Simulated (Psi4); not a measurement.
# InCl (SMILES [Cl][In]) at OMP2/def2-TZVPPD (core potential, density fitting for correlation)

What is the vertical ionisation energy of InCl at OMP2/def2-TZVPPD (core potential, density fitting for correlation)? 

The calculation is run with Psi4 1.11.

1 further run of the same task is left out (set aside as unsound or not needed).

**Experimental background.**

These values, all taken from reference works, describe free InCl in the gas phase, not solid indium(I) chloride. In the ¹Σ ground state the bond length is 2.4012 Å [4]. Microwave spectroscopy gives Bₑ = 0.1090580 cm⁻¹ for ¹¹⁵In³⁵Cl in the X ¹Σ⁺ state [3], which corresponds to the same bond length. The harmonic wavenumber ωₑ of that state, from electronic band spectra, is 317.4 cm⁻¹ [3], to be compared with a computed harmonic value. In the excited A ³Π₀⁺ state the bond is shorter and stiffer: band spectra give rₑ = 2.333 Å, Bₑ = 0.1155 cm⁻¹ and ωₑ = 340.3 cm⁻¹ [3].

The dissociation energy D₀ of ¹¹⁵In³⁵Cl is given as 428 kJ/mol [1] and, from thermochemical data with spectroscopic evidence, as 4.44 eV [3], which is the same energy in other units. Another compilation gives 435 kJ/mol for the bond strength [2]. The difference of 7 kJ/mol is smaller than the effect of spin-orbit coupling, which lowers the separated atoms, chiefly indium, more than the molecule. A calculation that omits it overestimates the dissociation energy by roughly 20 kJ/mol (0.2 eV), before any other error.

The first ionisation energy is listed as 9.51 eV, a value that its source marks as less certain [6], while photoelectron spectroscopy gives a vertical value of 9.75 eV [3]. The latter is the one to set beside an energy difference computed at the geometry of the neutral molecule. In the ultraviolet, molecular absorption spectrometry uses a wavelength of 267.2 nm [5].

Microwave spectroscopy gives nuclear quadrupole coupling constants e²Qq of −657 MHz at indium and −13.7 MHz at chlorine [7]. A second compilation lists 657.48 MHz for ¹¹⁵In [8], which matches the microwave result in magnitude but not in sign, and is best read as a magnitude. The chlorine coupling is far weaker than in a free chlorine atom, as expected for a strongly ionic bond.

Sources

[1] a printed reference work, on Group 13 diatomic hydrides and halides
[2] a printed reference work, on melting points, boiling points and bond dissociation energies
[3] a printed reference work, on spectroscopic constants of diatomic indium halides
[4] a printed reference work, on bond properties of heteronuclear diatomic molecules
[5] a printed reference work, on molecular absorption spectrometry of diatomic metal halides
[6] a printed reference work, on gas-phase ionization energies and ion thermochemistry of chlorine compounds
[7] a printed reference work, on nuclear quadrupole coupling in group III compounds
[8] a printed reference work, on nuclear quadrupole resonance data for metal compounds

This is context; the session makes no direct comparison.

## (1) The system as given

InCl: 2 atoms, total charge 0, spin state singlet. SMILES: `[Cl][In]`. The shape is that of a PBE0-D4/def2-TZVP optimisation.

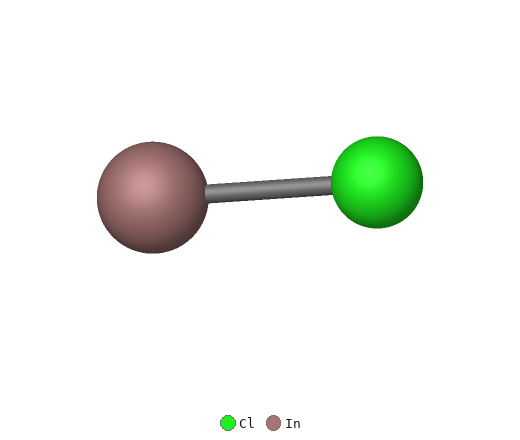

Viewed from a chosen angle; chlorine green, indium brown.

## (2) A single-point energy at OMP2/def2-TZVPPD (core potential, density fitting for correlation)

calc.py

```python
import psi4

psi4.set_memory(1600000000)
psi4.set_num_threads(1)
psi4.set_output_file('psi4.out', False)

m = psi4.geometry("""
Cl     0.000000     0.000000    -0.013930
In     0.000000     0.000000     2.399590
symmetry c1
no_reorient
no_com
""")

psi4.set_options({
    'basis': 'def2-TZVPPD',
    'puream': True,
    'e_convergence': 1e-09,
    'd_convergence': 1e-08,
    'scf_type': 'pk',
    'num_frozen_docc': 9,
})

e = psi4.energy('omp2', molecule=m)
print('E =', round(e, 9))
for k, v in sorted(psi4.core.scalar_variables().items()):
    print(f'{k:45s} {v:18.10f}')
```

On the command line:

```sh
$ python calc.py
```

psi4.out, shortened:

```text
[...]
    !!!  WARNING: ECP capability is in beta. Please check occupations closely.  !!!
[...]
  Running in c1 symmetry.
[...]
  Nuclear repulsion =   78.274165620831809
[...]
  Multiplicity = 1
[...]
  Nalpha       = 19
  Nbeta        = 19
[...]
    Number of basis functions: 107
[...]
   @RHF iter   1:  -648.73528326496478   -1.11566e+00   4.09578e-03 DIIS/ADIIS
[...]
   @RHF iter  11:  -648.81257230908034   -8.29914e-12   4.72371e-09 DIIS
[...]
    Orbital Energies [Eh]
    ---------------------
    Doubly Occupied:
       1A   -104.777649     2A    -10.506297     3A     -7.972651
       4A     -7.972082     5A     -7.972082     6A     -5.398442
       7A     -3.653616     8A     -3.653616     9A     -3.647857
      10A     -1.062297    11A     -1.040203    12A     -1.040203
      13A     -1.034326    14A     -1.034326    15A     -0.998072
      16A     -0.503462    17A     -0.424477    18A     -0.424477
      19A     -0.339196
[...]
  @RHF Final Energy:  -648.81257230908034
   => Energetics <=
    Nuclear Repulsion Energy =             78.2741656208318091
    One-Electron Energy =               -1127.2628199928274171
    Two-Electron Energy =                 400.1760820629152704
    Total Energy =                       -648.8125723090803376
[...]
 Multipole Moments:
 ------------------------------------------------------------------------------------
     Multipole            Electronic (a.u.)      Nuclear  (a.u.)        Total (a.u.)
 ------------------------------------------------------------------------------------
 L = 1.  Multiply by 2.5417464519 to convert [e a0] to [Debye]
 Dipole X            :          0.0000001            0.0000000            0.0000001
 Dipole Y            :          0.0000000            0.0000000            0.0000000
 Dipole Z            :        -93.3927183           94.7784201            1.3857018
 Magnitude           :                                                    1.3857018
[...]
	Warning: cc_lambda option is changed to TRUE
	For this residual convergence, default PCG convergence is:     1.00e-07
[...]
	DF-MP2 Total Energy (a.u.)         :  -649.26896388771183
[...]
	DF-MP2 Total Energy (a.u.)         :  -649.27718630487232
[...]
	DF-OMP2 Total Energy (a.u.)        :  -649.27718630487959
[...]
```

Standard output:

```text
E = -649.277186305
CURRENT CORRELATION ENERGY                         -0.4646139958
CURRENT ENERGY                                   -649.2771863049
CURRENT REFERENCE ENERGY                         -648.8125723091
DD SOLVATION ENERGY                                 0.0000000000
HF KINETIC ENERGY                                 533.0566026445
HF POTENTIAL ENERGY                             -1181.8691749536
HF TOTAL ENERGY                                  -648.8125723091
HF VIRIAL RATIO                                     2.2171551184
MP2 CORRELATION ENERGY                             -0.4563915786
MP2 DOUBLES ENERGY                                 -0.4563915786
MP2 SINGLES ENERGY                                  0.0000000000
MP2 TOTAL ENERGY                                 -649.2689638877
NUCLEAR REPULSION ENERGY                           78.2741656208
OMP2 CORRELATION ENERGY                            -0.4646139958
OMP2 REFERENCE CORRECTION ENERGY                    0.0070257012
OMP2 TOTAL ENERGY                                -649.2771863049
ONE-ELECTRON ENERGY                             -1127.2628199928
PCM POLARIZATION ENERGY                             0.0000000000
PE ENERGY                                           0.0000000000
SCF ITERATION ENERGY                             -648.8125723091
SCF ITERATIONS                                     11.0000000000
SCF TOTAL ENERGY                                 -648.8125723091
SCS(N)-MP2 CORRELATION ENERGY                     648.8125723091
SCS(N)-MP2 TOTAL ENERGY                             0.0000000000
SCS(N)-OMP2 CORRELATION ENERGY                    648.8125723091
SCS(N)-OMP2 TOTAL ENERGY                            0.0000000000
SCS-MP2 CORRELATION ENERGY                        648.8125723091
SCS-MP2 TOTAL ENERGY                                0.0000000000
SCS-OMP2 CORRELATION ENERGY                       648.8125723091
SCS-OMP2 TOTAL ENERGY                               0.0000000000
SOS-MP2 CORRELATION ENERGY                        648.8125723091
SOS-MP2 TOTAL ENERGY                                0.0000000000
SOS-OMP2 CORRELATION ENERGY                       648.8125723091
SOS-OMP2 TOTAL ENERGY                               0.0000000000
TWO-ELECTRON ENERGY                               400.1760820629
```

Run time: 34 s. Hardware: 1 thread of AMD EPYC 7R43 (Zen 3), shared host; peak memory 0.45 GiB.

## (3) The doublet cation, same level

job.dat

```
memory 1600 MB

molecule system {
  1 2
  Cl     0.00000000     0.00000000    -0.02632388
  In     0.00000000     0.00000000     4.53456791
  units bohr
  symmetry c1
}

set globals {
  basis           def2-TZVPPD
  reference       uhf
  puream          true
  e_convergence   1e-09
  d_convergence   1e-08
  scf_type        pk
  num_frozen_docc 9
  maxiter         100
}

result = energy("omp2")
print_variables()
```

On the command line:

```sh
$ psi4 -n 1 job.dat job.out
```

job.out, shortened:

```text
[...]
    !!!  WARNING: ECP capability is in beta. Please check occupations closely.  !!!
[...]
  Running in c1 symmetry.
[...]
  Nuclear repulsion =   78.274165763533730
[...]
  Multiplicity = 2
[...]
  Nalpha       = 19
  Nbeta        = 18
[...]
    Number of basis functions: 107
[...]
   @UHF iter   1:  -648.43337211620519   -7.82996e-01   3.32875e-03 ADIIS/DIIS
[...]
   @UHF iter  15:  -648.49936284623004   -2.27374e-13   4.51197e-09 DIIS
[...]
   @S^2 Observed:                7.963417900E-01
[...]
  @UHF Final Energy:  -648.49936284623004
   => Energetics <=
    Nuclear Repulsion Energy =             78.2741657635337305
    One-Electron Energy =               -1117.1703897840379796
    Two-Electron Energy =                 390.3968611742741928
    Total Energy =                       -648.4993628462300421
  UHF NO Occupations:
  HONO-2 :   17  A 1.9990613
  HONO-1 :   18  A 1.9783501
[...]
 Multipole Moments:
 ------------------------------------------------------------------------------------
     Multipole            Electronic (a.u.)      Nuclear  (a.u.)        Total (a.u.)
 ------------------------------------------------------------------------------------
 L = 1.  Multiply by 2.5417464519 to convert [e a0] to [Debye]
 Dipole X            :          0.0000010            0.0000000            0.0000010
 Dipole Y            :         -0.0000002            0.0000000           -0.0000002
 Dipole Z            :         38.5710420          -37.0969315            1.4741105
 Magnitude           :                                                    1.4741105
[...]
	Warning: cc_lambda option is changed to TRUE
	For this residual convergence, default PCG convergence is:     1.00e-07
[...]
	DF-SCS-MP2 Total Energy (a.u.)     :  -648.88447359913198
	DF-SOS-MP2 Total Energy (a.u.)     :  -648.86956237003858
[...]
	DF-SCS-OMP2 Total Energy (a.u.)    :  -648.89278080332110
	DF-SOS-OMP2 Total Energy (a.u.)    :  -648.84743855773274
	DF-SCS(N)-OMP2 Total Energy (a.u.) :  -648.72999869208149
[...]
	DF-OMP2 Total Energy (a.u.)        :  -648.92399080757252
[...]
```

Wall time 68 s (1 thread of AMD EPYC 7R43 (Zen 3), shared host); peak memory 0.45 GiB.

## (4) Results

Level: OMP2/def2-TZVPPD (core potential, density fitting for correlation), 9 core orbitals frozen.

| quantity | value |
| --- | --- |
| singlet InCl: total energy | -649.27719 Eh |
| singlet InCl: HOMO energy (Hartree–Fock orbitals) | -9.23 eV |
| singlet InCl: LUMO energy (Hartree–Fock orbitals) | 0.38 eV |
| singlet InCl: HOMO–LUMO gap (Hartree–Fock orbitals) | 9.61 eV |
| singlet InCl: correlation energy (9 core orbitals frozen) | -464.6 mEh |
| doublet cation: total energy | -648.92399 Eh |
| doublet cation: HOMO energy (Hartree–Fock orbitals) (highest over α and β) | -17.11 eV |
| doublet cation: LUMO energy (Hartree–Fock orbitals) (lowest over α and β) | -7.83 eV |
| doublet cation: correlation energy (9 core orbitals frozen) | -424.6 mEh |
| doublet cation: ⟨S²⟩ of the reference determinant | 0.796 |
| vertical ionisation energy (to the doublet cation) | 9.611 eV |

**Reading.** Removing an electron at fixed nuclei costs 9.61 eV (222 kcal/mol).
